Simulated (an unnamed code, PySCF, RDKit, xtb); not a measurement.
# Solving NaI, step by step, part 2 of 3

Given the formula NaI and nothing else, which arrangement of the atoms is the most stable in the gas at 298.15 K, and what are its properties?

xtb, the unnamed code and PySCF; isolated molecules.

## (5) Third filter: density-functional geometries

2 candidates are relaxed at r2SCAN-D4/def2-SVP (chosen among the lowest in one piece, with other spins of them); 1 did not finish. The first, c137a:

Contents of input.xyz:

```xyz
2

I      0.077395    -0.749786     1.436963
Na    -1.745662    -2.085435    -0.220204
```

Contents of run.py:

```python
from pyscf import gto, dft
from pyscf.geomopt.geometric_solver import kernel as optimise

mol = gto.M(
    atom='input.xyz',
    spin=0,
    charge=0,
    verbose=3,
    ecp={'I': 'def2-svp'},
    basis='def2-svp',
    max_memory=1860,
)

mf = dft.RKS(mol, xc='r2scan')
mf = mf.density_fit(auxbasis='def2-universal-jkfit')
mf.max_cycle = 100
mf.conv_tol = 1e-10
mf.grids.level = 4
mf.disp = 'd4'
converged, mol_eq = optimise(mf, maxsteps=100, convergence_set='GAU_TIGHT')
print('converged:', converged)
print(mol_eq.tostring())

mf.reset(mol_eq)
mol = mol_eq
mf.kernel()
if not mf.converged:
    mf = mf.newton().run(mf.mo_coeff, mf.mo_occ)
e_tot = mf.e_tot
print('E(%s) = %.9f' % ('R2SCAN', e_tot))
```

Command:

```console
OMP_NUM_THREADS=1 python run.py
```

Standard output:

```text
#|     Arguments passed to driver run_optimizer():      |#
convergence_set           GAU_TIGHT
maxiter                   100
----------------------------------------------------------
Custom engine selected.
Bonds will be generated from interatomic distances less than 1.20 times sum of covalent radii
Creating artificial bond to isolated atom: 1-2
Creating artificial bond to isolated atom: 2-1
6 internal coordinates being used (instead of 6 Cartesians)
Internal coordinate system (atoms numbered from 1):
Distance 1-2
Translation-X 1-2
Translation-Y 1-2
Translation-Z 1-2
Rotation-A 1-2
Rotation-B 1-2
Rotation-C 1-2
> ===== Optimization Info: ====
> Job type: Energy minimization
> Maximum number of optimization cycles: 100
> Initial / maximum trust radius (Angstrom): 0.100 / 0.300
> Convergence Criteria:
> Will converge when all 5 criteria are reached:
>  |Delta-E| < 1.00e-06
>  RMS-Grad  < 1.00e-05
>  Max-Grad  < 1.50e-05
>  RMS-Disp  < 4.00e-05
>  Max-Disp  < 6.00e-05
> === End Optimization Info ===

Geometry optimization cycle 1
Cartesian coordinates (Angstrom)
 Atom        New coordinates             dX        dY        dZ
   I   0.077395  -0.749786   1.436963    0.000000  0.000000  0.000000
  Na  -1.745662  -2.085435  -0.220204    0.000000  0.000000  0.000000

WARN: Mole.unit (angstrom) is changed to Bohr

converged SCF energy = -460.093626404657
--------------- DFRKS_Scanner gradients ---------------
         x                y                z
0 I     0.0037658948     0.0026767773     0.0034892942
1 Na    -0.0036487586    -0.0026725800    -0.0033178716
----------------------------------------------
cycle 1: E = -460.093626405  dE = -460.094  norm(grad) = 0.00806143
Step    0 : Gradient = 5.700e-03/5.790e-03 (rms/max) Energy = -460.0936264047
Hessian Eigenvalues: 5.00000e-02 5.00000e-02 5.00000e-02 ... 5.00000e-02 5.00000e-02 1.00000e-01

Geometry optimization cycle 2
Cartesian coordinates (Angstrom)
 Atom        New coordinates             dX        dY        dZ
   I   0.066347  -0.756058   1.425457   -0.011048 -0.006272 -0.011506
  Na  -1.737094  -2.079251  -0.212326    0.008568  0.006184  0.007878
converged SCF energy = -460.093890271314
--------------- DFRKS_Scanner gradients ---------------
         x                y                z
0 I     0.0023176300     0.0016222633     0.0021586851
1 Na    -0.0022315555    -0.0016349868    -0.0020278671
----------------------------------------------
cycle 2: E = -460.093890271  dE = -0.000263867  norm(grad) = 0.0049425
Step    1 : Displace = 1.508e-02/1.508e-02 (rms/max) Trust = 1.000e-01 (=) Grad = 3.495e-03/3.559e-03 (rms/max) E (change) = -460.0938902713 (-2.639e-04) Quality = 1.619
Hessian Eigenvalues: 3.80610e-02 5.00000e-02 5.00000e-02 ... 5.00000e-02 5.00038e-02 5.07552e-02

Geometry optimization cycle 3
Cartesian coordinates (Angstrom)
 Atom        New coordinates             dX        dY        dZ
   I   0.048305  -0.764873   1.406021   -0.018042 -0.008814 -0.019436
  Na  -1.723769  -2.069740  -0.200060    0.013324  0.009511  0.012266
converged SCF energy = -460.094029211485
--------------- DFRKS_Scanner gradients ---------------
         x                y                z
0 I    -0.0002915047    -0.0002830932    -0.0002301125
1 Na     0.0003623247     0.0002683293     0.0003283181
----------------------------------------------
cycle 3: E = -460.094029211  dE = -0.00013894  norm(grad) = 0.000727421
Step    2 : Displace = 2.394e-02/2.394e-02 (rms/max) Trust = 1.414e-01 (+) Grad = 5.144e-04/5.577e-04 (rms/max) E (change) = -460.0940292115 (-1.389e-04) Quality = 0.874
Hessian Eigenvalues: 4.17982e-02 5.00000e-02 5.00000e-02 ... 5.00002e-02 5.00037e-02 5.27125e-02

Geometry optimization cycle 4
Cartesian coordinates (Angstrom)
 Atom        New coordinates             dX        dY        dZ
   I   0.049671  -0.762897   1.406839    0.001366  0.001976  0.000818
  Na  -1.726099  -2.071495  -0.202168   -0.002330 -0.001754 -0.002108
converged SCF energy = -460.094032147653
--------------- DFRKS_Scanner gradients ---------------
         x                y                z
0 I     0.0000543814    -0.0000286403     0.0000829339
1 Na     0.0000175194     0.0000145223     0.0000156159
----------------------------------------------
cycle 4: E = -460.094032148  dE = -2.93617e-06  norm(grad) = 0.000106852
Step    3 : Displace = 2.958e-03/2.958e-03 (rms/max) Trust = 2.000e-01 (+) Grad = 7.556e-05/1.032e-04 (rms/max) E (change) = -460.0940321477 (-2.936e-06) Quality = 0.986
Hessian Eigenvalues: 3.97440e-02 4.99927e-02 5.00000e-02 ... 5.00000e-02 5.00036e-02 5.52035e-02

Geometry optimization cycle 5
Cartesian coordinates (Angstrom)
 Atom        New coordinates             dX        dY        dZ
   I   0.048748  -0.761960   1.405209   -0.000923  0.000937 -0.001630
  Na  -1.726826  -2.072107  -0.202802   -0.000727 -0.000612 -0.000634
converged SCF energy = -460.094032132217
--------------- DFRKS_Scanner gradients ---------------
         x                y                z
0 I     0.0000570412    -0.0000256354     0.0000829134
1 Na     0.0000158506     0.0000132634     0.0000141684
----------------------------------------------
cycle 5: E = -460.094032132  dE = 1.54357e-08  norm(grad) = 0.000106834
Step    4 : Displace = 1.434e-05/1.434e-05 (rms/max) Trust = 2.828e-01 (+) Grad = 7.554e-05/1.039e-04 (rms/max) E (change) = -460.0940321322 (+1.544e-08) Quality = -0.067
Poor-quality step dominated by net translation/rotation detected; will project out net forces and torques past this point.
Hessian Eigenvalues: 5.82621e-04 4.82901e-02 5.00000e-02 ... 5.00001e-02 5.00196e-02 5.22156e-02

[... 5 lines left out ...]
converged SCF energy = -460.094032130617
[... 14 lines left out ...]
converged SCF energy = -460.094032130314
[... 14 lines left out ...]
converged SCF energy = -460.094032129975
[... 14 lines left out ...]
converged SCF energy = -460.094032129602
[... 14 lines left out ...]
converged SCF energy = -460.09403212926
[... 14 lines left out ...]
converged SCF energy = -460.09403212886
[... 14 lines left out ...]
converged SCF energy = -460.094032128434
[... 14 lines left out ...]
converged SCF energy = -460.094032127984
[... 14 lines left out ...]
converged SCF energy = -460.094032127506
[... 14 lines left out ...]
converged SCF energy = -460.094032126997
[... 14 lines left out ...]
converged SCF energy = -460.094032126457
[... 14 lines left out ...]
converged SCF energy = -460.094032125872
[... 14 lines left out ...]
converged SCF energy = -460.094032125237
[... 14 lines left out ...]
converged SCF energy = -460.094032124635
[... 14 lines left out ...]
converged SCF energy = -460.094032123951
[... 14 lines left out ...]
converged SCF energy = -460.094032123225
[... 14 lines left out ...]
converged SCF energy = -460.094032122447
[... 14 lines left out ...]
converged SCF energy = -460.09403212162
[... 14 lines left out ...]
converged SCF energy = -460.094032120728
[... 14 lines left out ...]
converged SCF energy = -460.094032119778
[... 14 lines left out ...]
converged SCF energy = -460.09403211873
[... 14 lines left out ...]
converged SCF energy = -460.094032117644
[... 14 lines left out ...]
converged SCF energy = -460.094032116422
[... 14 lines left out ...]
converged SCF energy = -460.094032115084
[... 14 lines left out ...]
converged SCF energy = -460.09403211359
[... 14 lines left out ...]
converged SCF energy = -460.094032111905
[... 14 lines left out ...]
converged SCF energy = -460.094032109964
[... 14 lines left out ...]
converged SCF energy = -460.094032107667
[... 14 lines left out ...]
converged SCF energy = -460.094032105091
[... 14 lines left out ...]
converged SCF energy = -460.094032101927
[... 14 lines left out ...]
converged SCF energy = -460.094032097827
[... 14 lines left out ...]
converged SCF energy = -460.094032091965
[... 14 lines left out ...]
converged SCF energy = -460.094032082856
[... 14 lines left out ...]
converged SCF energy = -460.094032074937
[... 14 lines left out ...]
converged SCF energy = -460.094032062453
[... 14 lines left out ...]
converged SCF energy = -460.094032049341
[... 14 lines left out ...]
converged SCF energy = -460.094032037043
[... 14 lines left out ...]
converged SCF energy = -460.094032016013
[... 14 lines left out ...]
converged SCF energy = -460.094032006162
[... 14 lines left out ...]
converged SCF energy = -460.09403198401
[... 14 lines left out ...]
converged SCF energy = -460.094031976392
[... 14 lines left out ...]
converged SCF energy = -460.094031961207
[... 14 lines left out ...]
converged SCF energy = -460.094031939413
[... 14 lines left out ...]
converged SCF energy = -460.0940319285
[... 14 lines left out ...]
converged SCF energy = -460.094031906814
[... 14 lines left out ...]
converged SCF energy = -460.094031897779
[... 14 lines left out ...]
converged SCF energy = -460.094031877811
[... 14 lines left out ...]
converged SCF energy = -460.094031858707
[... 14 lines left out ...]
converged SCF energy = -460.094031845684
[... 14 lines left out ...]
converged SCF energy = -460.094031826676
[... 14 lines left out ...]
converged SCF energy = -460.094031815993
[... 14 lines left out ...]
converged SCF energy = -460.094031796989
[... 14 lines left out ...]
converged SCF energy = -460.094031789078
[... 14 lines left out ...]
converged SCF energy = -460.094031768272
[... 9 lines left out ...]
Geometry optimization cycle 60
Cartesian coordinates (Angstrom)
 Atom        New coordinates             dX        dY        dZ
   I   0.044250  -0.746184   1.397973   -0.000313  0.000650 -0.000181
  Na  -1.721353  -2.088052  -0.194262    0.000324 -0.000652  0.000195
converged SCF energy = -460.094031754251
--------------- DFRKS_Scanner gradients ---------------
         x                y                z
0 I     0.0000520861    -0.0000049616     0.0000371561
1 Na     0.0000332146     0.0000259388     0.0000309702
----------------------------------------------
cycle 60: E = -460.094031754  dE = 1.40215e-08  norm(grad) = 8.27849e-05
Step   59 : Displace = 4.230e-06/4.230e-06 (rms/max) Trust = 4.000e-06 (=) Grad = 1.245e-05/1.245e-05 (rms/max) E (change) = -460.0940317543 (+1.402e-08) Quality = -0.394
Hessian Eigenvalues: 6.02217e-04 2.51902e-02 4.63987e-02 ... 4.99993e-02 5.08134e-02 2.51311e-01

Geometry optimization cycle 61
Cartesian coordinates (Angstrom)
 Atom        New coordinates             dX        dY        dZ
   I   0.043958  -0.745623   1.397827   -0.000292  0.000561 -0.000146
  Na  -1.721052  -2.088614  -0.194105    0.000301 -0.000562  0.000156
converged SCF energy = -460.094031741868
--------------- DFRKS_Scanner gradients ---------------
         x                y                z
0 I     0.0000517969    -0.0000042045     0.0000359419
1 Na     0.0000336423     0.0000262660     0.0000313864
----------------------------------------------
cycle 61: E = -460.094031742  dE = 1.23829e-08  norm(grad) = 8.24575e-05
Step   60 : Displace = 3.829e-06/3.829e-06 (rms/max) Trust = 4.000e-06 (=) Grad = 1.212e-05/1.212e-05 (rms/max) E (change) = -460.0940317419 (+1.238e-08) Quality = -0.410
Hessian Eigenvalues: 5.83230e-04 2.56108e-02 4.49465e-02 ... 4.99993e-02 5.08037e-02 2.51289e-01

Geometry optimization cycle 62
Cartesian coordinates (Angstrom)
 Atom        New coordinates             dX        dY        dZ
   I   0.043539  -0.744838   1.397645   -0.000419  0.000785 -0.000181
  Na  -1.720625  -2.089399  -0.193914    0.000428 -0.000785  0.000192
converged SCF energy = -460.094031726341
--------------- DFRKS_Scanner gradients ---------------
         x                y                z
0 I     0.0000524314    -0.0000023437     0.0000352694
1 Na     0.0000331657     0.0000259069     0.0000309975
----------------------------------------------
cycle 62: E = -460.094031726  dE = 1.55267e-08  norm(grad) = 8.20393e-05
Step   61 : Displace = 4.051e-06/4.051e-06 (rms/max) Trust = 4.000e-06 (=) Grad = 1.168e-05/1.168e-05 (rms/max) E (change) = -460.0940317263 (+1.553e-08) Quality = -0.380
Hessian Eigenvalues: 5.67272e-04 2.60133e-02 4.44579e-02 ... 4.99993e-02 5.08008e-02 2.51286e-01

Geometry optimization cycle 63
Cartesian coordinates (Angstrom)
 Atom        New coordinates             dX        dY        dZ
   I   0.043243  -0.744325   1.397537   -0.000295  0.000513 -0.000109
  Na  -1.720325  -2.089912  -0.193800    0.000300 -0.000513  0.000114
converged SCF energy = -460.094031715996
--------------- DFRKS_Scanner gradients ---------------
         x                y                z
0 I     0.0000520203    -0.0000017372     0.0000341376
1 Na     0.0000336511     0.0000262799     0.0000314624
----------------------------------------------
cycle 63: E = -460.094031716  dE = 1.03454e-08  norm(grad) = 8.17767e-05
Step   62 : Displace = 4.329e-06/4.329e-06 (rms/max) Trust = 4.000e-06 (=) Grad = 1.138e-05/1.138e-05 (rms/max) E (change) = -460.0940317160 (+1.035e-08) Quality = -0.395
Hessian Eigenvalues: 5.46401e-04 2.66631e-02 4.29513e-02 ... 4.99993e-02 5.07959e-02 2.51290e-01

Geometry optimization cycle 64
Cartesian coordinates (Angstrom)
 Atom        New coordinates             dX        dY        dZ
   I   0.042783  -0.743541   1.397394   -0.000460  0.000784 -0.000143
  Na  -1.719861  -2.090696  -0.193653    0.000464 -0.000784  0.000147
converged SCF energy = -460.094031702192
--------------- DFRKS_Scanner gradients ---------------
         x                y                z
0 I     0.0000525391     0.0000000794     0.0000335301
1 Na     0.0000332112     0.0000259495     0.0000311053
----------------------------------------------
cycle 64: E = -460.094031702  dE = 1.38036e-08  norm(grad) = 8.14158e-05
Step   63 : Displace = 3.739e-06/3.739e-06 (rms/max) Trust = 4.000e-06 (=) Grad = 1.097e-05/1.097e-05 (rms/max) E (change) = -460.0940317022 (+1.380e-08) Quality = -0.356
Hessian Eigenvalues: 5.36098e-04 2.70429e-02 4.25562e-02 ... 4.99993e-02 5.07945e-02 2.51291e-01

Geometry optimization cycle 65
Cartesian coordinates (Angstrom)
 Atom        New coordinates             dX        dY        dZ
   I   0.042513  -0.743115   1.397325   -0.000270  0.000427 -0.000069
  Na  -1.719590  -2.091122  -0.193584    0.000271 -0.000427  0.000069
converged SCF energy = -460.094031694634
--------------- DFRKS_Scanner gradients ---------------
         x                y                z
0 I     0.0000521025     0.0000005358     0.0000325969
1 Na     0.0000336666     0.0000263009     0.0000315384
----------------------------------------------
cycle 65: E = -460.094031695  dE = 7.55824e-09  norm(grad) = 8.12242e-05
Step   64 : Displace = 4.056e-06/4.056e-06 (rms/max) Trust = 4.000e-06 (=) Grad = 1.072e-05/1.072e-05 (rms/max) E (change) = -460.0940316946 (+7.558e-09) Quality = -0.363
Hessian Eigenvalues: 5.36098e-04 2.70429e-02 4.25562e-02 ... 4.99993e-02 5.07945e-02 2.51291e-01

Geometry optimization cycle 66
Cartesian coordinates (Angstrom)
 Atom        New coordinates             dX        dY        dZ
   I   0.041752  -0.741882   1.397119   -0.000761  0.001233 -0.000206
  Na  -1.718825  -2.092354  -0.193376    0.000765 -0.001232  0.000208
converged SCF energy = -460.094031672242
--------------- DFRKS_Scanner gradients ---------------
         x                y                z
0 I     0.0000516554     0.0000025712     0.0000306934
1 Na     0.0000341019     0.0000266437     0.0000319920
----------------------------------------------
cycle 66: E = -460.094031672  dE = 2.23914e-08  norm(grad) = 8.07049e-05
Step   65 : Displace = 3.975e-06/3.975e-06 (rms/max) Trust = 4.000e-06 (=) Grad = 1.008e-05/1.008e-05 (rms/max) E (change) = -460.0940316722 (+2.239e-08) Quality = -0.392
Hessian Eigenvalues: 5.46823e-04 2.71074e-02 4.21655e-02 ... 4.99993e-02 5.07936e-02 2.51291e-01

Geometry optimization cycle 67
Cartesian coordinates (Angstrom)
 Atom        New coordinates             dX        dY        dZ
   I   0.041457  -0.741431   1.397068   -0.000294  0.000451 -0.000051
  Na  -1.718532  -2.092804  -0.193327    0.000293 -0.000450  0.000049
converged SCF energy = -460.094031665984
--------------- DFRKS_Scanner gradients ---------------
         x                y                z
0 I     0.0000520909     0.0000037857     0.0000306215
1 Na     0.0000336326     0.0000262874     0.0000315893
----------------------------------------------
cycle 67: E = -460.094031666  dE = 6.25886e-09  norm(grad) = 8.05328e-05
Step   66 : Displace = 4.047e-06/4.047e-06 (rms/max) Trust = 4.000e-06 (=) Grad = 9.829e-06/9.829e-06 (rms/max) E (change) = -460.0940316660 (+6.259e-09) Quality = -0.310
Hessian Eigenvalues: 5.46823e-04 2.71074e-02 4.21655e-02 ... 4.99993e-02 5.07936e-02 2.51291e-01
Converged! =D

converged: True
I           0.04145745       -0.74143112        1.39706795
Na         -1.71853182       -2.09280443       -0.19332659
converged SCF energy = -460.094031665983
E(R2SCAN) = -460.094031666
```

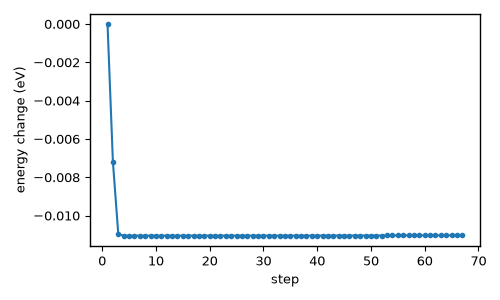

Energy along the run, all evaluated steps.

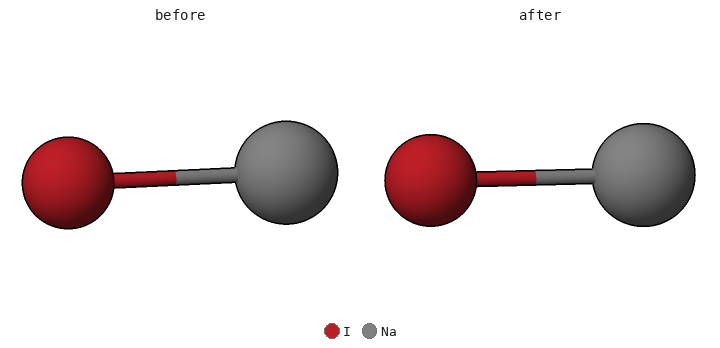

Before and after, at one scale.

After the run. Bond lengths: I1–Na2 2.730 Å.

## (6) The relaxed candidates

```
label     spin  r2SCAN-D4/def2-SVP (kcal/mol)  r2SCAN-D4/def2-SVP, relaxed (kcal/mol)
c137a  singlet                            0.0                                     0.0
```

## (7) Vibrations and thermal terms

The lowest few in one piece go on as finalists. Harmonic vibrations at r2SCAN-D4/def2-SVP test each finalist and give the zero-point energy and the thermal terms. The first, c137a:

Contents of input.yaml:

```yaml
crystal:
  periodic: [false, false, false]
  atoms:
    - {symbol: I, position_ang: [0.000000, 0.000000, -1.365021]}
    - {symbol: Na, position_ang: [0.000000, 0.000000, 1.365021]}
basis:
  gaussian:
    orbitals: def2-SVP
total_charge: 0
hamiltonian:
  xc: r2scan
  dispersion: d4
scf:
  lower_state_search: "off"
phonons: {}
```

Command:

```console
dft run input.yaml --threads 1 --pin off --max-ram 2610MiB --events-out events.jsonl --progress --plain --runs-dir runs
```

Standard output, cut to the lines that bear on the results:

```text
Warning: RAYON_NUM_THREADS=1 ignored (pool sized by the plan → 1); use --threads N
Functional definition: r2SCAN
  name "r2SCAN"
[...]
491 factors; their error is unknown
[...]
mean field -12519.79244278 eV, -460.0938860520 hartree, gradient 1.7e-7 eV, S^2 0.000000; 0 other end points of the search recorded, 0 dependent functions left out
[...]
reference -12519.79245434 eV, -460.0938864769 hartree; 18, 18 occupied and 23, 23 virtual orbitals, 491 factors
[...]
Total energy: -12519.79613014 eV, -460.0940215601 hartree
Atom 0 at     0.000000     0.000000    -1.365021 Å, force    -0.000000     0.000000     0.000730 eV/Å
Atom 1 at     0.000000     0.000000     1.365021 Å, force     0.000000    -0.000000    -0.000730 eV/Å
Dipole moment:     0.000000     0.000000     1.911946 e Å
Vibrations: 251.79 cm⁻¹, zero-point energy 0.015609 eV
Checks for a lower state left out: stability, starts, cluster_reference, orbital_swaps, neighbouring_geometries, increment
```

It took 15 s on 1 thread of Intel Xeon Platinum 8259CL at 2.50GHz (Skylake/Cascade Lake), shared host.

## (8) Thermal terms of the finalists

At 298.15 K and 1 atm, ideal gas, rigid rotor and harmonic oscillator:

```
label   SMILES     spin  point group  lowest mode (cm⁻¹)  zero-point (kcal/mol)  G − E (kcal/mol)
c137a  [Na][I]  singlet          C∞v                 252                    0.4             -15.0
```

## (9) Last filter: a higher level

Single points at CCSD(T)/def2-TZVPP on the refined geometries decide the order.

c137a, CCSD(T)/def2-TZVPP:

Contents of input.yaml:

```yaml
crystal:
  periodic: [false, false, false]
  atoms:
    - {symbol: I, position_ang: [0.000000, 0.000000, -1.365021]}
    - {symbol: Na, position_ang: [0.000000, 0.000000, 1.365021]}
basis:
  gaussian: {orbitals: def2-TZVPP}
correlation: {method: ccsd_t, frozen_orbitals: {Na: 1, I: 4}}
```

Command:

```console
dft run input.yaml --threads 1 --pin off --max-ram 2610MiB --events-out events.jsonl --progress --plain --runs-dir runs
```

Standard output, cut to the lines that bear on the results:

```text
Warning: RAYON_NUM_THREADS=1 ignored (pool sized by the plan → 1); use --threads N
Functional definition: HF
  name "HF"
[...]
767 factors; integrals over basis functions are off by at most 4.8e-4 eV
[...]
mean field -12479.12186598 eV, -458.5992699223 hartree, gradient 6.7e-7 eV, S^2 0.000000; 0 other end points of the search recorded, 0 dependent functions left out
5 core orbitals not correlated: weight in the atoms' cores, before any rotation towards them, 1.000 or more for the frozen orbitals, at most 0.000 for the correlated occupied ones
reference -12479.12186598 eV, -458.5992699223 hartree; 13, 13 occupied and 64, 64 virtual orbitals, 767 factors
second order -18.08919032 eV of doubles, -0.00000000 eV of singles
cycle   1  -17.13027028 eV  change    9.6e-1 eV  update   6.4e-2
[...]
cycle   9  -17.47066327 eV  change   -2.4e-5 eV  update   1.3e-5
perturbative correction -0.31745856 eV, -0.0116663870 hartree
Total energy: -12496.90998782 eV, -459.2529713425 hartree
```

It took 6.6 s on 1 thread of Intel Xeon Platinum 8259CL at 2.50GHz (Skylake/Cascade Lake), shared host.

(Part 2 of 3 ends here.)
